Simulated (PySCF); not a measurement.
# U-revPBE/cc-pVTZ run of PH (SMILES [PH])

What is the vertical ionisation energy of PH at U-revPBE/cc-pVTZ? 

The results are computed with PySCF 2.14.0.

6 further runs of the same task are left out: 6 set aside as unsound or not needed. Runs told in other sessions of the task aren't counted.

**Experimental background.**

The values here are for the free PH radical in the gas phase and its deuterated form PD, all taken from reference works. For the X ³Σ⁻ ground state, an equilibrium P–H bond length of 1.422 Å is tabulated [2]. Rotational analysis of the emission bands of ³¹P²H gives r₀ = 1.429 Å in the same state and 1.461 Å in the excited A ³Π state [3], so the bond lengthens by 0.032 Å on excitation. The r₀ values are effective lengths for the lowest vibrational level and include zero-point motion, which makes them longer than the equilibrium length by roughly 0.01 Å.

The rotational constants B₀, from the electronic emission spectrum, are 8.412 cm⁻¹ (X ³Σ⁻) and 8.025 cm⁻¹ (A ³Π) for ³¹P¹H, and 4.363 and 4.175 cm⁻¹ for the same two states of ³¹P²H [3]. Deuteration nearly halves B₀ because it almost doubles the reduced mass, while the drop from X to A in both isotopologues reflects the longer bond of the excited state. These constants also refer to the lowest vibrational level, and so lie slightly below the equilibrium constants.

The harmonic frequency ωₑ of the ground state is tabulated as 2380 cm⁻¹ [2], but this is an old value, and later measurements give about 2365 cm⁻¹. The electron affinity of the neutral radical is 1.03 eV [1].

Sources

[1] a printed reference work, on molecular dipole moments, polarizabilities and electron affinities
[2] a printed reference work, on ab initio calculations of small molecule properties
[3] a printed reference work, on spectroscopic constants of diatomic molecules

The runs below aren't set against these values.

**1. The molecule**

PH: 2 atoms, total charge 0, spin state triplet. As SMILES, `[PH]`. The coordinates come from a GFN2-xTB relaxation.

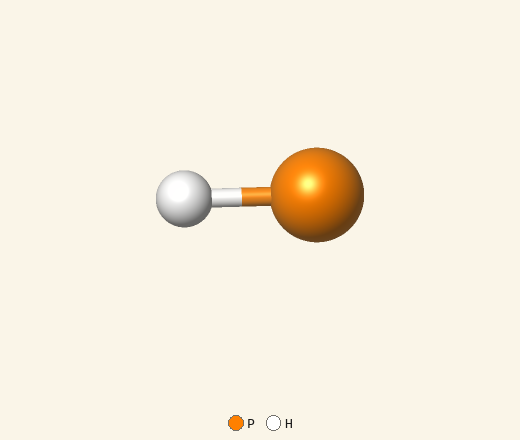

Viewed from a chosen angle; phosphorus orange, hydrogen white.

**2. A single-point energy at U-revPBE/cc-pVTZ**

Contents of input.py:

```python
from pyscf import gto, dft

molecule = gto.Mole()
molecule.atom = '''
P      0.000000     0.000000     0.000000
H      0.000000     0.000000     2.643859
'''
molecule.unit = 'bohr'
molecule.basis = 'cc-pvtz'
molecule.verbose = 3
molecule.max_memory = 1860
molecule.spin = 2
molecule.charge = 0
molecule.build()

mf = dft.UKS(molecule, xc='revpbe')
mf.conv_tol = 1e-10
mf.grids.level = 5
mf.kernel()
if not mf.converged:
    mf = mf.newton().run(mf.mo_coeff, mf.mo_occ)

etot = mf.e_tot
print('E(%s) = %.9f' % ('REVPBE', etot))
```

Started as:

```bash
$ OMP_NUM_THREADS=1 python input.py
```

The log of the run:

```text
WARN: HOMO -0.200937990690693 >= LUMO -0.200937990690703

converged SCF energy = -341.825662544628  <S^2> = 2.0074429  2S+1 = 3.0049578
E(REVPBE) = -341.825662545
```

Wall time 3.6 s (1 thread of Arm Neoverse V1, shared host); peak memory 0.25 GiB.

**3. The doublet cation, same level**

Contents of run.py:

```python
from pyscf import gto, dft

mol = gto.M(
    atom='''
P      0.000000     0.000000     0.000000
H      0.000000     0.000000     1.399070
''',
    charge=1,
    verbose=3,
    max_memory=1860,
    spin=1,
    basis='cc-pvtz',
)

myscf = dft.UKS(mol)
myscf.xc = 'revpbe'
myscf.grids.level = 5
myscf.conv_tol = 1e-10
myscf.kernel()
if not myscf.converged:
    myscf = myscf.newton().run(myscf.mo_coeff, myscf.mo_occ)

energy = myscf.e_tot
print('E(%s) = %.9f' % ('REVPBE', energy))
```

Started as:

```bash
$ OMP_NUM_THREADS=1 python run.py
```

The log of the run:

```text
converged SCF energy = -341.450244616512  <S^2> = 0.75505004  2S+1 = 2.0050437
E(REVPBE) = -341.450244617
```

Run time: 3.3 s. Hardware: 1 thread of Arm Neoverse V1, shared host; peak memory 0.25 GiB.

**4. Results**

Level: U-revPBE/cc-pVTZ.

| quantity | value |
| --- | --- |
| triplet PH: total energy | -341.82566 Eh |
| triplet PH: dipole moment | 0.51 D |
| triplet PH: HOMO energy (highest over α and β) | -6.11 eV |
| triplet PH: LUMO energy (lowest over α and β) | -3.78 eV |
| triplet PH: ⟨S²⟩ | 2.007 |
| doublet cation: total energy | -341.45024 Eh |
| doublet cation: HOMO energy (highest over α and β) | -14.65 eV |
| doublet cation: LUMO energy (lowest over α and β) | -14.24 eV |
| doublet cation: ⟨S²⟩ | 0.755 |
| vertical ionisation energy (to the doublet cation) | 10.216 eV |

In words: Removing an electron at fixed nuclei costs 10.22 eV (236 kcal/mol).
